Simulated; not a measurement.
# P2: geometry and frequencies at several levels

The task, for P2: geometry and frequencies at several levels.

Computed with an electronic-structure code (the levels named in each step, unless a step's input says otherwise).

**Measured values to compare with.**

Diphosphorus, P₂: measured properties of the free molecule

All the values here are for P₂ in the gas and are taken from reference works.

Spectroscopy gives the geometry and the vibration of the molecule in its electronic ground state, X ¹Σg⁺. Ultraviolet spectroscopy puts the equilibrium P–P distance at 1.8931 Å [8]. Other compiled equilibrium distances are 1.8939 Å [5] and 1.89 Å [7], so the two more closely quoted lengths differ by 0.0008 Å. The harmonic vibrational constant ωₑ is given as 780.89 cm⁻¹ [5] and 780.8 cm⁻¹ [7]. Both are harmonic constants, to be compared with a calculated harmonic frequency; the observed fundamental lies a few cm⁻¹ lower because the bond is anharmonic.

Ionisation of the neutral molecule requires 10.53 eV [9] or 10.56 eV [7], a difference of 0.03 eV.

For dissociation into two phosphorus atoms, the energy D₀ of the ground state is 5.031 eV [5]. A second compilation gives a dissociation energy of 5.03 eV [6], and a third gives a P–P bond energy of 117 kcal/mol [4], or about 5.1 eV. D₀ is counted from the lowest vibrational level, so the well depth from a static calculation has to be reduced by the zero-point energy, about 0.05 eV, before the two are compared.

Thermochemical data give the enthalpy of formation of the gas from white phosphorus. The compiled values are 144.0 ± 2 kJ/mol at 298.15 K [3] and 143.65 ± 2.1 kJ/mol [1], which agree well within their uncertainties. An older value, 33.82 kcal/mol at 298.15 K [2], is lower by roughly 2 kJ/mol. White phosphorus is not the most stable form of the element, and a calculation that takes black phosphorus as its reference should give a larger enthalpy of formation.

Sources

[1] a printed reference work, on standard thermodynamic properties of minerals and elements
[2] a printed reference work, on heats and free energies of formation of compounds
[3] a printed reference work, on standard thermochemical values of elements and compounds
[4] a printed reference work, on lone pairs, electronegativity and diatomic bond energies
[5] a printed reference work, on spectroscopic constants of diatomic molecules
[6] a printed reference work, on electron affinities and diatomic molecule dissociation energies
[7] a printed reference work, on atomic polarizabilities and spectroscopic constants of diatomic molecules
[8] a printed reference work, on gas-phase molecular structures of inorganic molecules
[9] a printed reference work, on ionic radii, ionisation potentials and electron affinities

Compared below:

A printed reference work, data compilation reports, for the gas of P2: vibrational band 775 cm⁻¹.

The results are compared with them further down.

**1. The structure to begin with**

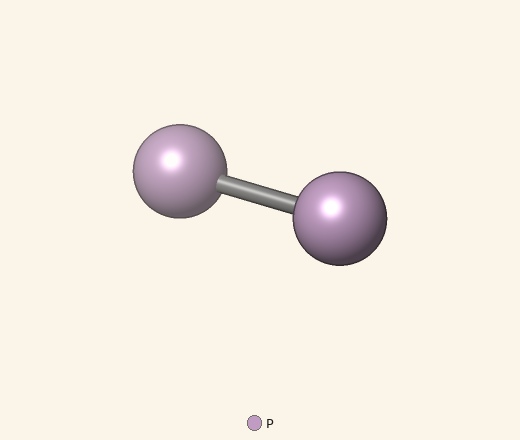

The starting structure, seen from a chosen angle (phosphorus pink).

Coordinates:

```xyz
2

P     0.0000    0.0000    0.0000
P     0.0000    0.0000    1.9209
```

**2. A rough first relaxation, PBE-D4/def2-SVP**

This run stands in another session on the same molecule. It ended at:

```xyz
2

P     0.0000    0.0000    0.0028
P     0.0000    0.0000    1.9182
```

**3. Relaxation, PBE0-D4/def2-TZVPP**

This run stands in another session on the same molecule. It ended at:

```xyz
2

P     0.0000    0.0000    0.0197
P     0.0000    0.0000    1.9013
```

**4. Frequencies, PBE0-D4/def2-TZVPP**

File input.yaml:

```yaml
crystal:
  periodic: [false, false, false]
  atoms:
    - { symbol: P, position_ang: [0.0, 0.0, 0.01965702] }
    - { symbol: P, position_ang: [0.0, 0.0, 1.90129298] }
basis:
  gaussian: { orbitals: def2-TZVPP }
hamiltonian:
  xc: pbe0
  dispersion: d4
phonons: {}
```

Started as:

```
$ dft run input.yaml --threads 2 --pin off --max-ram 5120MiB --backend cpu --events-out ev --progress --plain --runs-dir out
```

Standard output, cut to the lines that bear on the results:

```text
Warning: RAYON_NUM_THREADS=2 ignored (pool sized by the plan → 2); use --threads N
[...]
Functional definition: PBE0
[...]
600 factors; their error is unknown
[...]
mean field -18570.34709115 eV, -682.4476681663 hartree, gradient 2.6e-5 eV, S^2 0.000000; 0 other end points of the search recorded, 0 dependent functions left out
[...]
reference -18570.34711048 eV, -682.4476688768 hartree; 15, 15 occupied and 69, 69 virtual orbitals, 600 factors
[...]
600 factors; their error is unknown
[...]
mean field -18570.34709115 eV, -682.4476681664 hartree, gradient 9.3e-7 eV, S^2 0.000000; 0 other end points of the search recorded, 0 dependent functions left out
[...]
reference -18570.34711048 eV, -682.4476688769 hartree; 15, 15 occupied and 69, 69 virtual orbitals, 600 factors
[...]
600 factors; their error is unknown
mean field -18570.34709115 eV, -682.4476681664 hartree, gradient 9.3e-7 eV, S^2 0.000000; 0 other end points of the search recorded, 0 dependent functions left out
[...]
reference -18570.34711048 eV, -682.4476688769 hartree; 15, 15 occupied and 69, 69 virtual orbitals, 600 factors
[...]
600 factors; their error is unknown
[...]
mean field -18570.34709115 eV, -682.4476681664 hartree, gradient 9.3e-7 eV, S^2 0.000000; 0 other end points of the search recorded, 0 dependent functions left out
[...]
reference -18570.34711048 eV, -682.4476688769 hartree; 15, 15 occupied and 69, 69 virtual orbitals, 600 factors
[...]
600 factors; their error is unknown
mean field -18570.34709115 eV, -682.4476681664 hartree, gradient 9.3e-7 eV, S^2 0.000000; 0 other end points of the search recorded, 0 dependent functions left out
[...]
reference -18570.34711048 eV, -682.4476688769 hartree; 15, 15 occupied and 69, 69 virtual orbitals, 600 factors
[...]
600 factors; their error is unknown
mean field -18570.34696340 eV, -682.4476634717 hartree, gradient 7.8e-7 eV, S^2 0.000000; 0 other end points of the search recorded, 0 dependent functions left out
[...]
reference -18570.34698273 eV, -682.4476641821 hartree; 15, 15 occupied and 69, 69 virtual orbitals, 600 factors
[...]
600 factors; their error is unknown
mean field -18570.34697218 eV, -682.4476637942 hartree, gradient 8.0e-7 eV, S^2 0.000000; 0 other end points of the search recorded, 0 dependent functions left out
[...]
reference -18570.34699151 eV, -682.4476645048 hartree; 15, 15 occupied and 69, 69 virtual orbitals, 600 factors
Total energy: -18570.38662518 eV, -682.4491210150 hartree
Atom 0 at     0.000000     0.000000     0.019657 Å, force    -0.000000     0.000000    -0.000973 eV/Å
Atom 1 at     0.000000     0.000000     1.901293 Å, force     0.000000    -0.000000     0.000973 eV/Å
Dipole moment:     0.000000    -0.000000    -0.000000 e Å
Vibrations: 832.57 cm⁻¹, zero-point energy 0.051613 eV
```

Run time: 5 s. Hardware: 2 threads of Intel Xeon Platinum 8259CL at 2.50GHz (Skylake/Cascade Lake), shared host; peak memory 0.15 GiB.

Harmonic frequencies (cm⁻¹; negative: imaginary): 833.

**5. Relaxation, PBE-D4/def2-TZVPP**

Changes to input.yaml since step 4:

```diff
@@ -8,4 +8,6 @@
 hamiltonian:
-  xc: pbe0
+  xc: pbe
   dispersion: d4
-phonons: {}
+relax:
+  f_tol: 0.002
+  max_steps: 150
```

Started as:

```
$ dft run input.yaml --threads 2 --pin off --max-ram 5120MiB --backend cpu --events-out ev --progress --plain --runs-dir out
```

Standard output, cut to the lines that bear on the results:

```text
Warning: RAYON_NUM_THREADS=2 ignored (pool sized by the plan → 2); use --threads N
[...]
Functional definition: PBE
[...]
574 factors; their error is unknown
[...]
mean field -18569.03570733 eV, -682.3994756999 hartree, gradient 4.8e-5 eV, S^2 0.000000; 0 other end points of the search recorded, 0 dependent functions left out
[...]
reference -18569.03573321 eV, -682.3994766509 hartree; 15, 15 occupied and 69, 69 virtual orbitals, 574 factors
relax step   1: F+E_penalty+E_count = -18569.08330954 eV  Δ(F+E_penalty+E_count) = +0.000e0 eV  max|allowed force component| = 8.762e-1 eV/Å  Δτ_max = 0.0000 Å  (23 SCF iters, accepted)
[...]
relax step   2: F+E_penalty+E_count = -18569.09335489 eV  Δ(F+E_penalty+E_count) = -1.005e-2 eV  max|allowed force component| = 1.145e-1 eV/Å  Δτ_max = 0.0136 Å  (24 SCF iters, accepted)
[...]
relax step   3: F+E_penalty+E_count = -18569.09354478 eV  Δ(F+E_penalty+E_count) = -1.899e-4 eV  max|allowed force component| = 3.658e-4 eV/Å  Δτ_max = 0.0016 Å  (26 SCF iters, accepted)
574 factors; their error is unknown
[...]
mean field -18569.04596670 eV, -682.3998527248 hartree, gradient 3.5e-5 eV, S^2 0.000000; 1 other end points of the search recorded, 0 dependent functions left out
[...]
reference -18569.04599262 eV, -682.3998536775 hartree; 15, 15 occupied and 69, 69 virtual orbitals, 574 factors
Total energy: -18569.09357070 eV, -682.4016021397 hartree
Atom 0 at    -0.000000     0.000000     0.007754 Å, force     0.000000     0.000000     0.000366 eV/Å
Atom 1 at     0.000000    -0.000000     1.913196 Å, force     0.000000    -0.000000    -0.000366 eV/Å
Dipole moment:     0.000000     0.000000     0.000000 e Å
```

It took 2.5 s on 2 threads of Intel Xeon Platinum 8259CL at 2.50GHz (Skylake/Cascade Lake), shared host; peak memory 0.14 GiB.

The steps of the relaxation:

```csv
step,energy from step 1 (eV),largest force component (eV/Å)
1,0.0000,0.8762
2,-0.0100,0.1145
3,-0.0102,0.0004
```

Step 1 is the start.

Before: Bond lengths: P1–P2 1.882 Å.

After: Bond lengths: P1–P2 1.905 Å.

**6. Frequencies, PBE-D4/def2-TZVPP**

File input.yaml:

```yaml
crystal:
  periodic: [false, false, false]
  atoms:
    - { symbol: P, position_ang: [0.0, 0.0, 0.00775391] }
    - { symbol: P, position_ang: [0.0, 0.0, 1.91319609] }
basis:
  gaussian: { orbitals: def2-TZVPP }
hamiltonian:
  xc: pbe
  dispersion: d4
phonons: {}
```

Started as:

```
$ dft run input.yaml --threads 2 --pin off --max-ram 5120MiB --backend cpu --events-out ev --progress --plain --runs-dir out
```

Standard output, cut to the lines that bear on the results:

```text
Warning: RAYON_NUM_THREADS=2 ignored (pool sized by the plan → 2); use --threads N
[...]
[... 1 set-up line as earlier in the session ...]
[...]
574 factors; their error is unknown
[...]
mean field -18569.04596670 eV, -682.3998527248 hartree, gradient 4.7e-5 eV, S^2 0.000000; 0 other end points of the search recorded, 0 dependent functions left out
[...]
reference -18569.04599262 eV, -682.3998536775 hartree; 15, 15 occupied and 69, 69 virtual orbitals, 574 factors
[...]
574 factors; their error is unknown
[...]
mean field -18569.04596670 eV, -682.3998527248 hartree, gradient 1.1e-6 eV, S^2 0.000000; 0 other end points of the search recorded, 0 dependent functions left out
[...]
reference -18569.04599263 eV, -682.3998536775 hartree; 15, 15 occupied and 69, 69 virtual orbitals, 574 factors
[...]
574 factors; their error is unknown
[...]
reference -18569.04599263 eV, -682.3998536775 hartree; 15, 15 occupied and 69, 69 virtual orbitals, 574 factors
[...]
574 factors; their error is unknown
mean field -18569.04585570 eV, -682.3998486457 hartree, gradient 1.1e-6 eV, S^2 0.000000; 0 other end points of the search recorded, 0 dependent functions left out
[...]
reference -18569.04588162 eV, -682.3998495983 hartree; 15, 15 occupied and 69, 69 virtual orbitals, 574 factors
[...]
574 factors; their error is unknown
mean field -18569.04585995 eV, -682.3998488019 hartree, gradient 1.1e-6 eV, S^2 0.000000; 0 other end points of the search recorded, 0 dependent functions left out
[...]
reference -18569.04588588 eV, -682.3998497548 hartree; 15, 15 occupied and 69, 69 virtual orbitals, 574 factors
Total energy: -18569.09357070 eV, -682.4016021397 hartree
Atom 0 at     0.000000     0.000000     0.007754 Å, force     0.000000     0.000000     0.000365 eV/Å
Atom 1 at     0.000000     0.000000     1.913196 Å, force    -0.000000    -0.000000    -0.000365 eV/Å
Dipole moment:     0.000000     0.000000     0.000000 e Å
Vibrations: 782.17 cm⁻¹, zero-point energy 0.048488 eV
```

It took 4.4 s on 2 threads of Intel Xeon Platinum 8259CL at 2.50GHz (Skylake/Cascade Lake), shared host; peak memory 0.14 GiB.

Harmonic frequencies (cm⁻¹; negative: imaginary): 782.

**7. Relaxation, r2SCAN-D4/def2-TZVPP**

File input.yaml:

```yaml
crystal:
  periodic: [false, false, false]
  atoms:
    - { symbol: P, position_ang: [0.0, 0.0, 0.01965702] }
    - { symbol: P, position_ang: [0.0, 0.0, 1.90129298] }
basis:
  gaussian: { orbitals: def2-TZVPP }
hamiltonian:
  xc: r2scan
  dispersion: d4
relax:
  f_tol: 0.002
  max_steps: 150
```

Started as:

```
$ dft run input.yaml --threads 2 --pin off --max-ram 5120MiB --backend cpu --events-out ev --progress --plain --runs-dir out
```

Standard output, cut to the lines that bear on the results:

```text
Warning: RAYON_NUM_THREADS=2 ignored (pool sized by the plan → 2); use --threads N
[...]
Functional definition: r2SCAN
[...]
574 factors; their error is unknown
[...]
mean field -18575.99665272 eV, -682.6552857248 hartree, gradient 4.4e-6 eV, S^2 0.000000; 0 other end points of the search recorded, 0 dependent functions left out
[...]
reference -18575.99665960 eV, -682.6552859777 hartree; 15, 15 occupied and 69, 69 virtual orbitals, 574 factors
relax step   1: F+E_penalty+E_count = -18576.00554574 eV  Δ(F+E_penalty+E_count) = +0.000e0 eV  max|allowed force component| = 3.451e-1 eV/Å  Δτ_max = 0.0000 Å  (27 SCF iters, accepted)
[...]
relax step   2: F+E_penalty+E_count = -18576.00703365 eV  Δ(F+E_penalty+E_count) = -1.488e-3 eV  max|allowed force component| = 6.297e-2 eV/Å  Δτ_max = 0.0053 Å  (30 SCF iters, accepted)
[...]
relax step   3: F+E_penalty+E_count = -18576.00708670 eV  Δ(F+E_penalty+E_count) = -5.304e-5 eV  max|allowed force component| = 6.133e-5 eV/Å  Δτ_max = 0.0008 Å  (24 SCF iters, accepted)
574 factors; their error is unknown
[...]
mean field -18575.99819419 eV, -682.6553423728 hartree, gradient 4.3e-6 eV, S^2 0.000000; 1 other end points of the search recorded, 0 dependent functions left out
[...]
reference -18575.99820108 eV, -682.6553426257 hartree; 15, 15 occupied and 69, 69 virtual orbitals, 574 factors
Total energy: -18576.00709358 eV, -682.6556694191 hartree
Atom 0 at    -0.000000    -0.000000     0.015159 Å, force    -0.000000    -0.000000     0.000061 eV/Å
Atom 1 at     0.000000     0.000000     1.905791 Å, force     0.000000     0.000000    -0.000061 eV/Å
Dipole moment:     0.000000    -0.000000     0.000000 e Å
```

Wall time 6.3 s (2 threads of Intel Xeon Platinum 8259CL at 2.50GHz (Skylake/Cascade Lake), shared host); peak memory 0.15 GiB.

Step by step:

| step | energy from step 1 (eV) | largest force component (eV/Å) |
| --- | --- | --- |
| 1 | 0.0000 | 0.3451 |
| 2 | -0.0015 | 0.0630 |
| 3 | -0.0015 | 0.0001 |

Step 1 is the start.

Before: Bond lengths: P1–P2 1.882 Å.

After: Bond lengths: P1–P2 1.891 Å.

[end of part 1 of 2]
